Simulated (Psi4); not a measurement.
**NaCl (SMILES [Na][Cl]): HSE06/aug-cc-pVTZ**

Aim: the vertical ionisation energy of NaCl at HSE06/aug-cc-pVTZ, from 2 runs. 

Program for the calculation: Psi4 1.11.

**Experimental background.**

The values below come from reference works and describe the free NaCl monomer, not the rock-salt crystal. As compiled figures, they suit a general check of a calculation better than a fine test. The equilibrium bond length is given as 2.36 Å [7] and, for Na³⁵Cl, as 236.1 pm [5], which agree within rounding. The rotational constant is 0.218 cm⁻¹ [9], as expected for the ³⁵Cl species at that distance. For the stretching vibration, the reference works give 366 cm⁻¹ [11] and, for Na³⁵Cl, 364.6 cm⁻¹ [5] and 380 cm⁻¹ [10]. The last is an old, rough figure and lies well above the usual harmonic wavenumber of about 365 cm⁻¹. The 364.6 cm⁻¹ value is labelled a fundamental [5], but it matches the harmonic constant; anharmonicity puts the true fundamental some 3 to 4 cm⁻¹ lower. It is therefore best compared with a calculated harmonic wavenumber.

The dipole moment is listed as 8.97 D [7], 9.00 D [8] and, for Na³⁵Cl, 30.05 × 10⁻³⁰ C m [5]; the last is equivalent to about 9.0 D. Bond energies depend on the dissociation limit chosen. Measured from the potential minimum, separation into Na⁺ and Cl⁻ takes 5.750 eV [4], whereas separation of Na³⁵Cl into neutral atoms takes 406 kJ/mol [5], or about 4.2 eV. The gap of about 1.5 eV is the ionisation energy of sodium less the electron affinity of chlorine, so the two figures are consistent. An experimental bond energy of 98 kcal/mol [6], about 410 kJ/mol, also fits the neutral limit. The first ionisation energy of the monomer is 8.92 ± 0.06 eV [1]. Its electron affinity is given as 0.727 ± 0.01 eV [2] and as 0.66 eV [3]; the lower figure is an older one, and the higher is to be preferred.

Sources

[1] a printed reference work, on gas-phase ionization energies and ion thermochemistry of chlorine compounds
[2] a printed reference work, on electron affinities of molecules and radicals
[3] a printed reference work, on molecular dipole moments, polarizabilities and electron affinities
[4] a printed reference work, on ionic bond model for alkali halide molecules
[5] a printed reference work, on ionic bonding in gas-phase alkali halide molecules
[6] a printed reference work, on polar covalence and bond energies of gaseous halides
[7] a printed reference work, on thermodynamic properties and molecular dipole moments tables
[8] a printed reference work, on bond lengths and dipole moments of small molecules
[9] a printed reference work, on rotational energy levels and spectroscopy of linear molecules
[10] a printed reference work, on molecular spectroscopy data for small molecules
[11] a printed reference work, on vibrational frequencies versus valence and coordination number

The runs below aren't set against these values.

## 1. The structure to begin with

NaCl has 2 atoms, charge 0, and is taken as a singlet. As SMILES, `[Na][Cl]`. The coordinates come from a PBE0-D4/def2-TZVP relaxation.

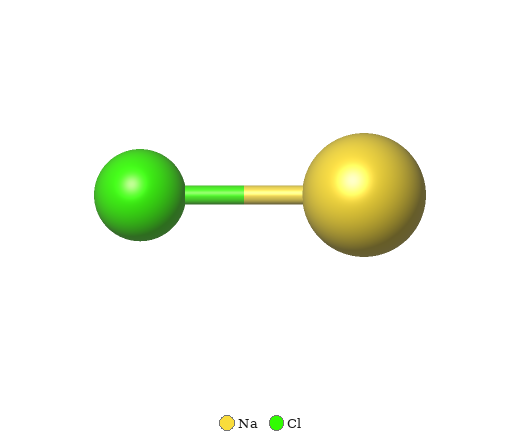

The structure, seen from a chosen angle (sodium yellow, chlorine green).

## 2. The energy at HSE06/aug-cc-pVTZ

job.dat reads:

```
memory 1600 mb

molecule geom {
  Na
  Cl 1 R2

  R2 = 2.357741
  symmetry c1
}

set basis aug-cc-pVTZ
set reference rks
set puream true
set e_convergence 1e-09
set d_convergence 1e-08
set scf_type pk
set dft_radial_points 99
set dft_spherical_points 590

energy('hse06')
```

Started as:

```sh
$ psi4 -n 1 job.dat job.out
```

job.out, cut to the lines that bear on the results:

```text
[...]
  Running in c1 symmetry.
[...]
  Nuclear repulsion =   41.970741652832103
[...]
  Multiplicity = 1
[...]
  Nalpha       = 14
  Nbeta        = 14
[...]
    Number of basis functions: 100
[...]
   @RKS iter   1:  -622.26668678471447   -2.43791e-01   4.19258e-03 DIIS/ADIIS
[...]
   @RKS iter   9:  -622.36622023056793   -3.18323e-12   1.85597e-09 DIIS
[...]
    Orbital Energies [Eh]
    ---------------------
    Doubly Occupied:
       1A   -101.601308     2A    -38.605797     3A     -9.397624
       4A     -7.126156     5A     -7.125077     6A     -7.125077
       7A     -2.279066     8A     -1.192402     9A     -1.192402
      10A     -1.190392    11A     -0.691850    12A     -0.241179
      13A     -0.225002    14A     -0.225002
[...]
  @RKS Final Energy:  -622.36622023056793
   => Energetics <=
    Nuclear Repulsion Energy =             41.9707416528321033
    One-Electron Energy =                -949.0075276113794871
    Two-Electron Energy =                 317.2311467041998867
    DFT Exchange-Correlation Energy =     -32.5605809762205283
    Empirical Dispersion Energy =           0.0000000000000000
    VV10 Nonlocal Energy =                  0.0000000000000000
    Total Energy =                       -622.3662202305680466
[...]
 Multipole Moments:
 ------------------------------------------------------------------------------------
     Multipole            Electronic (a.u.)      Nuclear  (a.u.)        Total (a.u.)
 ------------------------------------------------------------------------------------
 L = 1.  Multiply by 2.5417464519 to convert [e a0] to [Debye]
 Dipole X            :         -0.0000000            0.0000000           -0.0000000
 Dipole Y            :         -0.0000000            0.0000000           -0.0000000
 Dipole Z            :         -3.9610736            0.4742097           -3.4868639
 Magnitude           :                                                    3.4868639
[...]
```

Wall time 18 s (1 thread of Intel Xeon 6975P-C (Granite Rapids), shared host); peak memory 1.3 GiB.

## 3. The doublet cation: energy and gradient at UHSE06/aug-cc-pVTZ

calc.py reads:

```python
import psi4

psi4.set_memory(1600000000)
psi4.set_num_threads(1)
psi4.core.set_output_file('clna.out', False)

geom = psi4.geometry("""
1 2
Na
Cl 1 2.357741
symmetry c1
no_reorient
no_com
""")

psi4.set_options({
    'basis': 'aug-cc-pVTZ',
    'reference': 'uks',
    'puream': True,
    'e_convergence': 1e-09,
    'd_convergence': 1e-08,
    'scf_type': 'pk',
    'dft_radial_points': 99,
    'dft_spherical_points': 590,
    'maxiter': 100,
})

e = psi4.gradient("hse06")
print('gradient / Eh bohr^-1')
print(e.np.round(6))
```

Started as:

```sh
$ python calc.py
```

clna.out, cut to the lines that bear on the results:

```text
[...]
  Running in c1 symmetry.
[...]
  Nuclear repulsion =   41.970741652832103
[...]
  Multiplicity = 2
[...]
  Nalpha       = 14
  Nbeta        = 13
[...]
    Number of basis functions: 100
[...]
   @UKS iter   1:  -622.01676626336348    6.12967e-03   1.65161e-03 DIIS/ADIIS
[...]
   @UKS iter   9:  -622.02695306167141   -3.52429e-12   2.74081e-09 DIIS
[...]
   @S^2 Observed:                7.542186873E-01
[...]
  @UKS Final Energy:  -622.02695306167141
   => Energetics <=
    Nuclear Repulsion Energy =             41.9707416528321033
    One-Electron Energy =                -940.1847487683736517
    Two-Electron Energy =                 308.5215435129462094
    DFT Exchange-Correlation Energy =     -32.3344894590759395
    Empirical Dispersion Energy =           0.0000000000000000
    VV10 Nonlocal Energy =                  0.0000000000000000
    Total Energy =                       -622.0269530616712927
[...]
 Multipole Moments:
 ------------------------------------------------------------------------------------
     Multipole            Electronic (a.u.)      Nuclear  (a.u.)        Total (a.u.)
 ------------------------------------------------------------------------------------
 L = 1.  Multiply by 2.5417464519 to convert [e a0] to [Debye]
 Dipole X            :         -0.0000000            0.0000000           -0.0000000
 Dipole Y            :         -0.0000000            0.0000000           -0.0000000
 Dipole Z            :         -2.6104733            0.4742097           -2.1362636
 Magnitude           :                                                    2.1362636
[...]
  -Total Gradient:
     Atom            X                  Y                   Z
    ------   -----------------  -----------------  -----------------
       1       -0.000000000000    -0.000000000000     0.030029861581
       2       -0.000000000000    -0.000000000000    -0.030022575756
[...]
```

The script printed:

```text
gradient / Eh bohr^-1
[[-0.       -0.        0.03003 ]
 [-0.       -0.       -0.030023]]
```

It took 58 s on 1 thread of Intel Xeon 6975P-C (Granite Rapids), shared host; peak memory 1.3 GiB.

## 4. Summary of results

Level: HSE06/aug-cc-pVTZ.

```
                                          quantity          value
                        singlet NaCl: total energy  -622.36622 Eh
                       singlet NaCl: dipole moment         8.86 D
                         singlet NaCl: HOMO energy       -6.12 eV
                         singlet NaCl: LUMO energy       -1.97 eV
                       singlet NaCl: HOMO–LUMO gap        4.15 eV
                      doublet cation: total energy  -622.02695 Eh
doublet cation: HOMO energy (highest over α and β)      -14.97 eV
 doublet cation: LUMO energy (lowest over α and β)      -12.42 eV
                              doublet cation: ⟨S²⟩          0.754
          doublet cation: largest force on an atom     1.544 eV/Å
vertical ionisation energy (to the doublet cation)       9.232 eV
```

In words: Removing an electron at fixed nuclei costs 9.23 eV (891 kJ/mol). The negative HOMO energy of the first species, 6.12 eV, lies 3.11 eV below that difference.
